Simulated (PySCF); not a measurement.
**FCI/6-31G(d) (spherical functions) run of HS (SMILES [SH])**

What is the vertical doublet–quartet gap of HS at FCI/6-31G* (spherical functions)? 

Program for the calculation: PySCF 2.14.0.

11 further runs of the same task are left out: 11 set aside as unsound or not needed.

**Experimental background.**

HS is a diatomic radical with a single S–H σ bond and an unpaired electron in a π orbital that is essentially a sulfur 3p lone-pair orbital. All values here are taken from reference works.

The ground-state bond length is 1.341 Å [9], in line with the usual equilibrium distance. The harmonic frequency of the same state is 2697.0 cm⁻¹ [9]; this is an older value, and later measurements run from about the same figure to some 15 cm⁻¹ above it. The bond dissociation energy D₀ is given as 3.53 eV [8], which is low against the usual value of about 3.6 eV. As a D₀, it is smaller than the well depth of a calculated potential curve by the zero-point energy, about 0.17 eV.

The bond is only weakly polar, with a dipole moment of 0.758 D [7].

Removing an electron from the π shell takes 10.4219 ± 0.0004 eV [4]. Adding one fills that shell and gives closed-shell HS⁻; the electron affinity is listed as 2.319 ± 0.01 eV [5] and as 2.314 eV [6], a difference that lies within the uncertainty of the first.

For the gas-phase enthalpy of formation, the values are 143.0 ± 0.8 kJ/mol at 298 K [3], 138.5 ± 8 kJ/mol at 298 K [2] and 145 ± 20 kJ/mol [1]. They span 6.5 kJ/mol and agree within their uncertainties, the first being much the most tightly bounded.

Sources

[1] a printed reference work, on thermochemical and electrochemical data tables
[2] a printed reference work, on heats of formation of free radicals
[3] a printed reference work, on enthalpies of formation of free radicals
[4] a printed reference work, on ionisation energies of gas-phase atoms and small molecules
[5] a printed reference work, on electron affinities from negative-ion charge transfer reactions
[6] a printed reference work, on electron affinities and ionization of atoms and molecules
[7] a printed reference work, on electric dipole moments of small molecules
[8] a printed reference work, on spectroscopic constants of diatomic molecules
[9] a printed reference work, on ab initio calculations of small molecule properties

The runs below aren't set against these values.

### 1 The system as given

The species is HS (2 atoms), meant as a doublet with charge 0. As SMILES, `[SH]`. The shape is that of a GFN2-xTB optimisation.

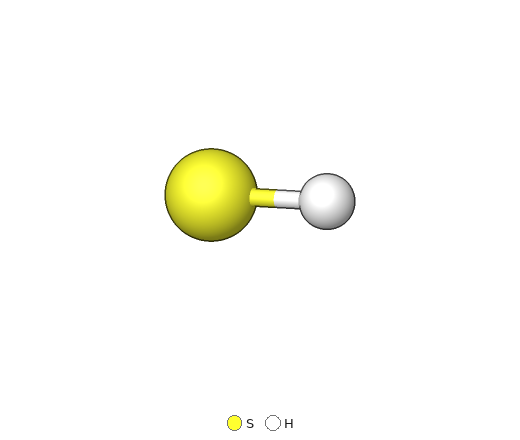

The structure, seen from a chosen angle (sulfur yellow, hydrogen white).

### 2 A single-point energy at FCI/6-31G(d) (spherical functions)

The input, input.py:

```python
from pyscf import gto, mcscf

system = gto.Mole()
system.atom = '''
S        0.568010      -0.185670       0.292090
H       -0.568010       0.185670      -0.292090
'''
system.spin = 1
system.verbose = 4
system.basis = '6-31g*'
system.charge = 0
system.max_memory = 1860
system.build()

mf = system.ROHF()
mf.conv_tol = 1e-10
mf.kernel()
if not mf.converged:
    mf = mf.newton().run(mf.mo_coeff, mf.mo_occ)

cas = mcscf.CASCI(mf, mf.mo_coeff.shape[-1] - 5, (system.nelec[0] - 5, system.nelec[1] - 5))  # full CI above the frozen core
cas.fix_spin_(ss=0.75)
cas.kernel()
e_tot = cas.e_tot
print('E = %.10f Eh' % e_tot)
```

The run is started by

```console
$ OMP_NUM_THREADS=1 python input.py
```

What it wrote:

```text
PySCF version 2.14.0

[INPUT] num. atoms = 2
[INPUT] num. electrons = 17
[INPUT] charge = 0
[INPUT] spin (= nelec alpha-beta = 2S) = 1
[INPUT] symmetry False subgroup None
[INPUT] Mole.unit = angstrom
[INPUT] Symbol           X                Y                Z      unit          X                Y                Z       unit  Magmom
[INPUT]  1 S      0.568010000000  -0.185670000000   0.292090000000 AA    1.073383336014  -0.350865449548   0.551970103724 Bohr   0.0
[INPUT]  2 H     -0.568010000000   0.185670000000  -0.292090000000 AA   -1.073383336014   0.350865449548  -0.551970103724 Bohr   0.0

nuclear repulsion = 6.36460058197775
number of shells = 10
number of NR pGTOs = 55
number of NR cGTOs = 20
basis = 6-31g*
ecp = {}

******** <class 'pyscf.scf.rohf.ROHF'> ********
method = ROHF
initial guess = minao
damping factor = 0
level_shift factor = 0
DIIS = <class 'pyscf.scf.diis.CDIIS'>
diis_start_cycle = 1
diis_space = 8
diis_damp = 0
SCF conv_tol = 1e-10
SCF conv_tol_grad = None
SCF max_cycles = 50
direct_scf = True
direct_scf_tol = 1e-13
num. doubly occ = 8  num. singly occ = 1
Set gradient conv threshold to 1e-05
init E= -397.825701816714
  HOMO = -0.299445453299606  LUMO = 0.137626633901567  gap/eV = 11.89334
cycle= 1 E= -398.048226791936  delta_E= -0.223  |g|= 0.145  |ddm|= 0.918
  HOMO = -0.230386464175089  LUMO = 0.171350284439203  gap/eV = 10.93181
cycle= 2 E= -398.058522322027  delta_E= -0.0103  |g|= 0.0344  |ddm|= 0.19
  HOMO = -0.219994559867526  LUMO = 0.187795464582434  gap/eV = 11.09653
cycle= 3 E= -398.059041824483  delta_E= -0.00052  |g|= 0.00916  |ddm|= 0.0355
  HOMO = -0.220487200230172  LUMO = 0.189656834395835  gap/eV = 11.16059
cycle= 4 E= -398.059099975321  delta_E= -5.82e-05  |g|= 0.00148  |ddm|= 0.0193
  HOMO = -0.220557374706084  LUMO = 0.189609663572138  gap/eV = 11.16121
cycle= 5 E= -398.059101362409  delta_E= -1.39e-06  |g|= 0.000173  |ddm|= 0.00322
  HOMO = -0.2205999813151  LUMO = 0.1896024483404  gap/eV = 11.16218
cycle= 6 E= -398.059101378192  delta_E= -1.58e-08  |g|= 2.51e-05  |ddm|= 0.000251
  HOMO = -0.220579423592937  LUMO = 0.189610164990011  gap/eV = 11.16183
cycle= 7 E= -398.059101378503  delta_E= -3.11e-10  |g|= 4.5e-06  |ddm|= 3.89e-05
  HOMO = -0.220581249309405  LUMO = 0.189609034207247  gap/eV = 11.16185
cycle= 8 E= -398.059101378517  delta_E= -1.35e-11  |g|= 7.26e-07  |ddm|= 8.24e-06
  HOMO = -0.220581089725156  LUMO = 0.189609204215672  gap/eV = 11.16185
Extra cycle  E= -398.059101378517  delta_E= -2.27e-13  |g|= 2.41e-07  |ddm|= 1.05e-06
converged SCF energy = -398.059101378517

******** <class 'pyscf.mcscf.casci.CASCI'> ********
CAS (4e+3e, 15o), ncore = 5, nvir = 0
natorb = False
canonicalization = True
sorting_mo_energy = False
******** <class 'pyscf.fci.addons.SpinPenaltyFCISolver'> ********
max. cycles = 200
conv_tol = 1e-08
davidson only = True
linear dependence = 1e-12
level shift = 0.001
max iter space = 12
nroots = 1
pspace_size = 400
spin = None
Density matrix diagonal elements [1.97124922 1.95319031 1.96328737 0.99394864 0.02805057 0.00649966
 0.00948078 0.00632087 0.01296086 0.00864293 0.00840999 0.01075789
 0.01093415 0.01098664 0.00528011]
CASCI converged
CASCI E = -398.182275741646  E(CI) = -13.0474152211940  S^2 = 0.7500000
E = -398.1822757416 Eh
```

Run time: 22 s. Hardware: 1 thread of Arm Neoverse V1, shared host; peak memory 0.23 GiB.

### 3 The quartet

The input, input.py:

```python
from pyscf import gto, mcscf

molecule = gto.Mole()
molecule.atom = '''
S        0.568010      -0.185670       0.292090
H       -0.568010       0.185670      -0.292090
'''
molecule.basis = '6-31g*'
molecule.max_memory = 1860
molecule.verbose = 3
molecule.spin = 3
molecule.build()

mf = molecule.ROHF()
mf.conv_tol = 1e-10
mf.kernel()
if not mf.converged:
    mf = mf.newton().run(mf.mo_coeff, mf.mo_occ)

cas = mcscf.CASCI(mf, mf.mo_coeff.shape[-1] - 5, (molecule.nelec[0] - 5, molecule.nelec[1] - 5))  # full CI above the frozen core
cas.fix_spin_(ss=3.75)
cas.kernel()
energy = cas.e_tot
print('E = %.10f Eh' % energy)
```

The run is started by

```console
$ OMP_NUM_THREADS=1 python input.py
```

What it wrote:

```text
converged SCF energy = -397.854030945047
CASCI E = -397.958952704919  E(CI) = -12.8239872701090  S^2 = 3.7500000
E = -397.9589527049 Eh
```

Run time: 12 s. Hardware: 1 thread of Arm Neoverse V1, shared host; peak memory 0.18 GiB.

### 4 What came out

Level: FCI/6-31G* (spherical functions), 5 core orbitals frozen.

| quantity | value |
| --- | --- |
| doublet: total energy | -398.18228 Eh |
| doublet: dipole moment (Hartree–Fock density) | 1.08 D |
| doublet: correlation energy (5 core orbitals frozen) | -123.2 mEh |
| quartet: total energy | -397.95895 Eh |
| quartet: dipole moment (Hartree–Fock density) | 0.62 D |
| quartet: correlation energy (5 core orbitals frozen) | -104.9 mEh |
| vertical energy of the quartet above the doublet | 6.077 eV |

**Reading.** At this shape the quartet lies 6.08 eV (586 kJ/mol) above the doublet.
